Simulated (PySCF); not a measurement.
**FCI/STO-3G run of S2O (Disulfur monoxide)**

What is the vertical ionisation energy of S2O (Disulfur monoxide) at FCI/STO-3G? 

Program for the calculation: PySCF 2.14.0.

17 further runs of the same task are left out: 8 that didn't finish, 9 set aside as unsound or not needed.

**Experimental background.**

The species is the bent gas-phase molecule with the atom order S–S–O; all the values are compiled ones from reference works. Its geometry comes from infrared and microwave spectroscopy and is given under several definitions of structure, which treat zero-point vibration differently and so need not coincide. The S–O distance is 1.45621 ± 0.00013 Å as the equilibrium value r_e, 1.4554 ± 0.0003 Å in the mass-dependent structure r_m^ρ, 1.4586 ± 0.0019 Å in the substitution structure r_s and 1.457 ± 0.015 Å in the effective structure r_0 [4]. These span about 0.003 Å, and the gap of 0.0008 Å between r_e and r_m^ρ exceeds their combined uncertainties. For comparison with a computed energy minimum, r_e is the appropriate S–O distance, since the other three are not defined at the minimum. The S–S distance is 1.8840 ± 0.0002 Å (r_m^ρ), 1.8852 ± 0.0022 Å (r_s) and 1.887 ± 0.012 Å (r_0) [4], three values that agree within their uncertainties. Of these, r_m^ρ is designed to approximate the equilibrium distance most closely, but the S–O results show that it can depart from r_e by more than its quoted error. The S–S–O angle depends little on the definition: it is 117.876 ± 0.004° at equilibrium, 117.89 ± 0.01° for r_m^ρ, 117.91 ± 0.17° for r_s and 118.01 ± 0.43° for r_0 [4], while another compilation gives an r_0 angle of 118° [3].

The rotational constants from rotational spectroscopy, in the A-reduction, are A = 41915.44 MHz, B = 5059.1 MHz and C = 4507.16 MHz [6]. A second compilation lists A₀ = 1.398 cm⁻¹, B₀ = 0.169 cm⁻¹ and C₀ = 0.150 cm⁻¹ for the ground vibrational level [3], and the two sets agree after conversion of units, to the digits given. With B and C close together and A much larger, the molecule is a near-prolate asymmetric top. The total electric dipole moment is 1.47 D [5]. The first ionisation energy of the SSO isomer is 10.584 ± 0.005 eV [2]. The enthalpy of formation of the ideal gas from the elements at 0 K is −12.75 ± 0.25 kcal/mol [1]. This enthalpy includes the molecule's zero-point energy, roughly 3 kcal/mol, which has to be added to a static electronic energy, with the corresponding terms for the elements, before the two are compared.

Sources

[1] a printed reference work, on enthalpies of formation of small gas molecules
[2] a printed reference work, on ionisation energies of gas-phase atoms and small molecules
[3] a printed reference work, on rotational constants and geometry of small molecules
[4] a printed reference work, on Structures of small inorganic molecules from spectroscopy
[5] a printed reference work, on electric dipole moments of small molecules
[6] a printed reference work, on rotational and centrifugal distortion constants of asymmetric rotors

The runs below aren't set against these values.

## 1. The molecule

The species is S2O (3 atoms), meant as a singlet with charge 0. SMILES: `O=S=S`. The coordinates come from a GFN2-xTB relaxation.

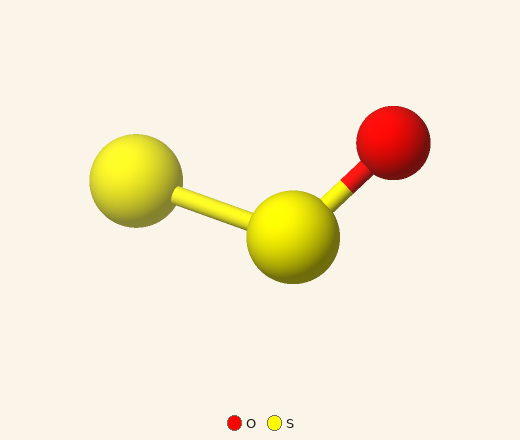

Viewed from a chosen angle; oxygen red, sulfur yellow.

## 2. The energy at FCI/STO-3G

calc.py

```python
from pyscf import gto, scf, mcscf
from pyscf import fci

molecule = gto.Mole()
molecule.atom = '''
O    0.431370   1.195520   0.483120
S    0.559470  -0.210460   0.159300
S   -0.990830  -0.985060  -0.642420
'''
molecule.basis = 'sto-3g'
molecule.verbose = 3
molecule.max_memory = 1860
molecule.spin = 0
molecule.build()

myscf = scf.RHF(molecule)
myscf.conv_tol = 1e-10
myscf.kernel()
if not myscf.converged:
    myscf = myscf.newton().run(myscf.mo_coeff, myscf.mo_occ)

cas = mcscf.CASCI(myscf, myscf.mo_coeff.shape[-1] - 11, (molecule.nelec[0] - 11, molecule.nelec[1] - 11))  # full CI above the frozen core
cas.fcisolver = fci.direct_spin0.FCI(molecule)  # even spin states alone
cas.kernel()
print('<S^2> = %.4f' % cas.fcisolver.spin_square(cas.ci, cas.ncas, cas.nelecas)[0])
energy = cas.e_tot
print('E = %.10f Eh' % energy)
```

The run is started by

```
$ OMP_NUM_THREADS=1 python calc.py
```

The log of the run:

```text
converged SCF energy = -860.00581471011
CASCI E = -860.191805823734  E(CI) = -64.7638195843048  S^2 = 0.0000000
<S^2> = 0.0000
E = -860.1918058237 Eh
```

It took 1.3 s on 1 thread of Arm Neoverse V2, shared host; peak memory 0.13 GiB.

## 3. The doublet cation

run.py

```python
from pyscf import gto, scf, mcscf

mol = gto.M(
    atom='''
O    0.431370   1.195520   0.483120
S    0.559470  -0.210460   0.159300
S   -0.990830  -0.985060  -0.642420
''',
    verbose=3,
    max_memory=1860,
    basis='sto-3g',
    charge=1,
    spin=1,
)

mf = scf.ROHF(mol)
mf.conv_tol = 1e-10
mf.kernel()
if not mf.converged:
    mf = mf.newton().run(mf.mo_coeff, mf.mo_occ)

cas = mcscf.CASCI(mf, mf.mo_coeff.shape[-1] - 11, (mol.nelec[0] - 11, mol.nelec[1] - 11))  # full CI above the frozen core
cas.fix_spin_(ss=0.75)
cas.kernel()
etot = cas.e_tot
print('E(%s) = %.9f' % ('FCI', etot))
```

The run is started by

```
$ OMP_NUM_THREADS=1 python run.py
```

The log of the run:

```text
converged SCF energy = -859.81835813988
CASCI E = -859.997115105034  E(CI) = -64.5654956233082  S^2 = 0.7500000
E(FCI) = -859.997115105
```

It took 5.4 s on 1 thread of Arm Neoverse V2, shared host; peak memory 0.14 GiB.

## 4. Results

At FCI/STO-3G, 11 core orbitals frozen:

| quantity | value |
| --- | --- |
| singlet S2O: total energy | -860.19181 Eh |
| singlet S2O: dipole moment (Hartree–Fock density) | 1.57 D |
| singlet S2O: HOMO energy (Hartree–Fock orbitals) | -5.91 eV |
| singlet S2O: LUMO energy (Hartree–Fock orbitals) | 3.42 eV |
| singlet S2O: HOMO–LUMO gap (Hartree–Fock orbitals) | 9.33 eV |
| singlet S2O: correlation energy (11 core orbitals frozen) | -186.0 mEh |
| doublet cation: total energy | -859.99712 Eh |
| doublet cation: correlation energy (11 core orbitals frozen) | -178.8 mEh |
| vertical ionisation energy (to the doublet cation) | 5.298 eV |

In words: Removing an electron at fixed nuclei costs 5.30 eV (122 kcal/mol). In a minimal basis such a difference can be off by several eV, whatever the method. Mulliken charges (singlet S2O) of the mean-field density run from -0.37 on O1 to +0.54 on S2; they depend strongly on the basis.
